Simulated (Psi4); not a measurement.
# BP86/6-31G(d) (spherical functions, sweep point 5) run of As2 (SMILES [As]#[As])

What is the vertical singlet–triplet gap of As2 at BP86/6-31G* (spherical functions, sweep point 5)? Input form: a Python script.

The calculation is run with Psi4 1.11.

4 further runs of the same task are left out: 4 set aside as unsound or not needed. Runs told in other sessions of the task aren't counted.

**What is known from experiment.**

The values describe the free arsenic dimer and come from reference works. For the ground state, X ¹Σg⁺, the compiled equilibrium bond length is 2.103 Å [1] and the compiled harmonic frequency ωe is 429.6 cm⁻¹ [1]. Both refer to the minimum of the potential curve, so a computed bond length and harmonic frequency can be set directly beside them.

The dissociation energy is given as 3.96 eV [1], 91 kcal/mol [3] and 91.6 kcal/mol [4], the last being an old compiled value. The three agree to within 1 kcal/mol, but reference works often draw on the same measurements, so this need not be independent confirmation. The energy is that of breaking the whole triple bond, and the separated atoms have to be computed in their spin-polarised quartet ground state.

The first ionisation potential is compiled as 9.69 eV [2]. It is a difference in total energy between cation and molecule, not an orbital energy.

The enthalpy of formation of the gas from the elements is listed as 53.30 kcal/mol at 0 K [5] and 53.1 kcal/mol at 298.15 K [5]. These are old values and later evaluations are lower, so neither is a sound benchmark. The comparison would also test the description of solid arsenic, the reference state, as much as that of the molecule.

Sources

[1] a printed reference work, on molecular orbitals and spectroscopic parameters of dimers
[2] a printed reference work, on ionic radii, ionisation potentials and electron affinities
[3] a printed reference work, on polar covalent bond energies of small molecules
[4] a printed reference work, on covalent bond energies and electronegativity of elements
[5] a printed reference work, on standard thermochemical data for arsenic and barium compounds

The runs below aren't set against these values.

### 1 The structure to begin with

The species is As2 (2 atoms), meant as a singlet with charge 0. As SMILES, `[As]#[As]`. The shape is that of a PBE0-D4/def2-TZVP optimisation.

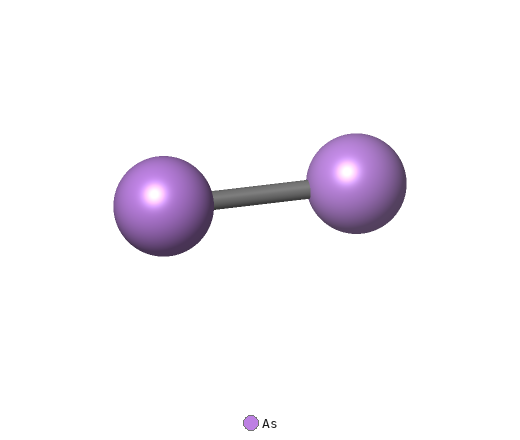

Viewed from a chosen angle; arsenic purple.

### 2 A single-point energy at BP86/6-31G(d) (spherical functions, sweep point 5)

calc.py

```python
import psi4

psi4.set_memory(1600000000)
psi4.set_num_threads(1)
psi4.core.set_output_file('output.dat', False)

mol = psi4.geometry("""
As     0.000000     0.000000     0.002480
As     0.000000     0.000000     2.091490
symmetry c1
""")

options = {'basis': '6-31G*', 'reference': 'rks', 'puream': True, 'scf_type': 'pk', 'dft_radial_points': 75, 'dft_spherical_points': 302}
psi4.set_options(options)

e_tot = psi4.energy('bp86')
print(f'total energy {e_tot:.8f} hartree = {e_tot * 27.211386:.5f} eV')
for k, v in sorted(psi4.core.scalar_variables().items()):
    print(f'{k:45s} {v:18.10f}')
```

Started as:

```console
$ python calc.py
```

output.dat:

```text
[...]
  Running in c1 symmetry.
[...]
  Nuclear repulsion =  275.859848645832244
[...]
  Multiplicity = 1
[...]
  Nalpha       = 33
  Nbeta        = 33
[...]
    Number of basis functions: 64
[...]
   @RKS iter   1: -4469.63218710583715   -3.97393e+00   5.73984e-02 ADIIS/DIIS
[...]
   @RKS iter   7: -4471.73383594318148   -2.71360e-07   3.46741e-07 DIIS
[...]
    Orbital Energies [Eh]
    ---------------------
    Doubly Occupied:
       1A   -424.238306     2A   -424.238259     3A    -53.251415
       4A    -53.251327     5A    -47.636111     6A    -47.636111
       7A    -47.636103     8A    -47.636103     9A    -47.634542
      10A    -47.634505    11A     -6.768525    12A     -6.768376
      13A     -4.871461    14A     -4.871461    15A     -4.871371
      16A     -4.871371    17A     -4.868578    18A     -4.867315
      19A     -1.531983    20A     -1.526455    21A     -1.526455
      22A     -1.526205    23A     -1.526178    24A     -1.525564
      25A     -1.525537    26A     -1.520923    27A     -1.520923
      28A     -1.517201    29A     -0.615471    30A     -0.444593
      31A     -0.253286    32A     -0.244417    33A     -0.244417
[...]
  @RKS Final Energy: -4471.73383594318148
   => Energetics <=
    Nuclear Repulsion Energy =            275.8598486458322441
    One-Electron Energy =               -6777.2771951473278023
    Two-Electron Energy =                2196.2610053634657561
    DFT Exchange-Correlation Energy =    -166.5774948051509625
    Empirical Dispersion Energy =           0.0000000000000000
    VV10 Nonlocal Energy =                  0.0000000000000000
    Total Energy =                      -4471.7338359431814752
[...]
 Multipole Moments:
 ------------------------------------------------------------------------------------
     Multipole            Electronic (a.u.)      Nuclear  (a.u.)        Total (a.u.)
 ------------------------------------------------------------------------------------
 L = 1.  Multiply by 2.5417464519 to convert [e a0] to [Debye]
 Dipole X            :         -0.0000000            0.0000000           -0.0000000
 Dipole Y            :         -0.0000000            0.0000000           -0.0000000
 Dipole Z            :          0.0000000            0.0000000            0.0000000
 Magnitude           :                                                    0.0000000
[...]
```

Standard output:

```text
total energy -4471.73383594 hartree = -121682.07550 eV
CURRENT ENERGY                                  -4471.7338359432
CURRENT REFERENCE ENERGY                        -4471.7338359432
DD SOLVATION ENERGY                                 0.0000000000
DFT FUNCTIONAL TOTAL ENERGY                     -4471.7338359432
DFT TOTAL ENERGY                                -4471.7338359432
DFT VV10 ENERGY                                     0.0000000000
DFT XC ENERGY                                    -166.5774948052
GRID ELECTRONS ALPHA                               32.9999840296
GRID ELECTRONS BETA                                32.9999840296
GRID ELECTRONS TOTAL                               65.9999680593
NUCLEAR REPULSION ENERGY                          275.8598486458
ONE-ELECTRON ENERGY                             -6777.2771951473
PCM POLARIZATION ENERGY                             0.0000000000
PE ENERGY                                           0.0000000000
SCF ITERATION ENERGY                            -4471.7338359432
SCF ITERATIONS                                      7.0000000000
SCF TOTAL ENERGY                                -4471.7338359432
TWO-ELECTRON ENERGY                              2196.2610053635
XC GRID RADIAL POINTS                              75.0000000000
XC GRID SPHERICAL POINTS                          302.0000000000
XC GRID TOTAL POINTS                            41536.0000000000
```

Run time: 3.6 s. Hardware: 1 thread of Intel Xeon Platinum 8259CL at 2.50GHz (Skylake/Cascade Lake), shared host; peak memory 0.29 GiB.

### 3 The triplet

job.py

```python
import psi4

psi4.set_memory(1600000000)
psi4.set_num_threads(1)
psi4.core.set_output_file('psi4.out', False)

molecule = psi4.geometry("""
0 3
As     0.000000     0.000000     0.002480
As     0.000000     0.000000     2.091490
units angstrom
symmetry c1
""")

psi4.set_options({
    'basis': '6-31G*',
    'reference': 'uks',
    'puream': True,
    'scf_type': 'pk',
    'dft_radial_points': 75,
    'dft_spherical_points': 302,
    'maxiter': 100,
})

E = psi4.energy('bp86')
print('E =', round(E, 9))
```

Started as:

```console
$ python job.py
```

psi4.out:

```text
[...]
  Running in c1 symmetry.
[...]
  Nuclear repulsion =  275.859848645832244
[...]
  Multiplicity = 3
[...]
  Nalpha       = 34
  Nbeta        = 32
[...]
    Number of basis functions: 64
[...]
   @UKS iter   1: -4469.52391808515404   -3.86566e+00   5.74175e-02 DIIS/ADIIS
[...]
   @UKS iter  28: -4471.64241836160181   -1.71837e-07   1.34857e-07 DIIS
[...]
   @S^2 Observed:                2.003119106E+00
[...]
    Orbital Energies [Eh]
    ---------------------
    Alpha Occupied:
       1A   -424.239286     2A   -424.239239     3A    -53.252998
       4A    -53.252909     5A    -47.638295     6A    -47.638287
       7A    -47.637532     8A    -47.637524     9A    -47.636133
      10A    -47.636096    11A     -6.771580    12A     -6.771429
      13A     -4.875130    14A     -4.875038    15A     -4.873906
      16A     -4.873813    17A     -4.871961    18A     -4.870677
      19A     -1.536173    20A     -1.531548    21A     -1.530190
      22A     -1.530028    23A     -1.529688    24A     -1.529538
      25A     -1.529514    26A     -1.525709    27A     -1.523983
      28A     -1.520834    29A     -0.642096    30A     -0.457371
      31A     -0.278621    32A     -0.261967    33A     -0.258415
      34A     -0.155548
[...]
  @UKS Final Energy: -4471.64241836160181
   => Energetics <=
    Nuclear Repulsion Energy =            275.8598486458322441
    One-Electron Energy =               -6776.9755238633752015
    Two-Electron Energy =                2196.0932978625833130
    DFT Exchange-Correlation Energy =    -166.6200410066424524
    Empirical Dispersion Energy =           0.0000000000000000
    VV10 Nonlocal Energy =                  0.0000000000000000
    Total Energy =                      -4471.6424183616018126
  UHF NO Occupations:
  HONO-2 :   32  A 1.9991287
  HONO-1 :   33  A 1.0000000
[...]
 Multipole Moments:
 ------------------------------------------------------------------------------------
     Multipole            Electronic (a.u.)      Nuclear  (a.u.)        Total (a.u.)
 ------------------------------------------------------------------------------------
 L = 1.  Multiply by 2.5417464519 to convert [e a0] to [Debye]
 Dipole X            :          0.0000000            0.0000000            0.0000000
 Dipole Y            :         -0.0000000            0.0000000           -0.0000000
 Dipole Z            :          0.0000005            0.0000000            0.0000005
 Magnitude           :                                                    0.0000005
[...]
```

Standard output:

```text
E = -4471.642418362
```

Run time: 6 s. Hardware: 1 thread of Intel Xeon Platinum 8259CL at 2.50GHz (Skylake/Cascade Lake), shared host; peak memory 0.29 GiB.

### 4 What came out

At BP86/6-31G* (spherical functions, sweep point 5):

```
                                        quantity           value
                           singlet: total energy  -4471.73384 Eh
                          singlet: dipole moment          0.00 D
                            singlet: HOMO energy        -6.65 eV
                            singlet: LUMO energy        -3.47 eV
                          singlet: HOMO–LUMO gap         3.18 eV
                           triplet: total energy  -4471.64242 Eh
                          triplet: dipole moment          0.00 D
     triplet: HOMO energy (highest over α and β)        -4.23 eV
                                   triplet: ⟨S²⟩           2.003
vertical energy of the triplet above the singlet        2.488 eV
```

In words: At this shape the triplet lies 2.49 eV (57 kcal/mol) above the singlet.
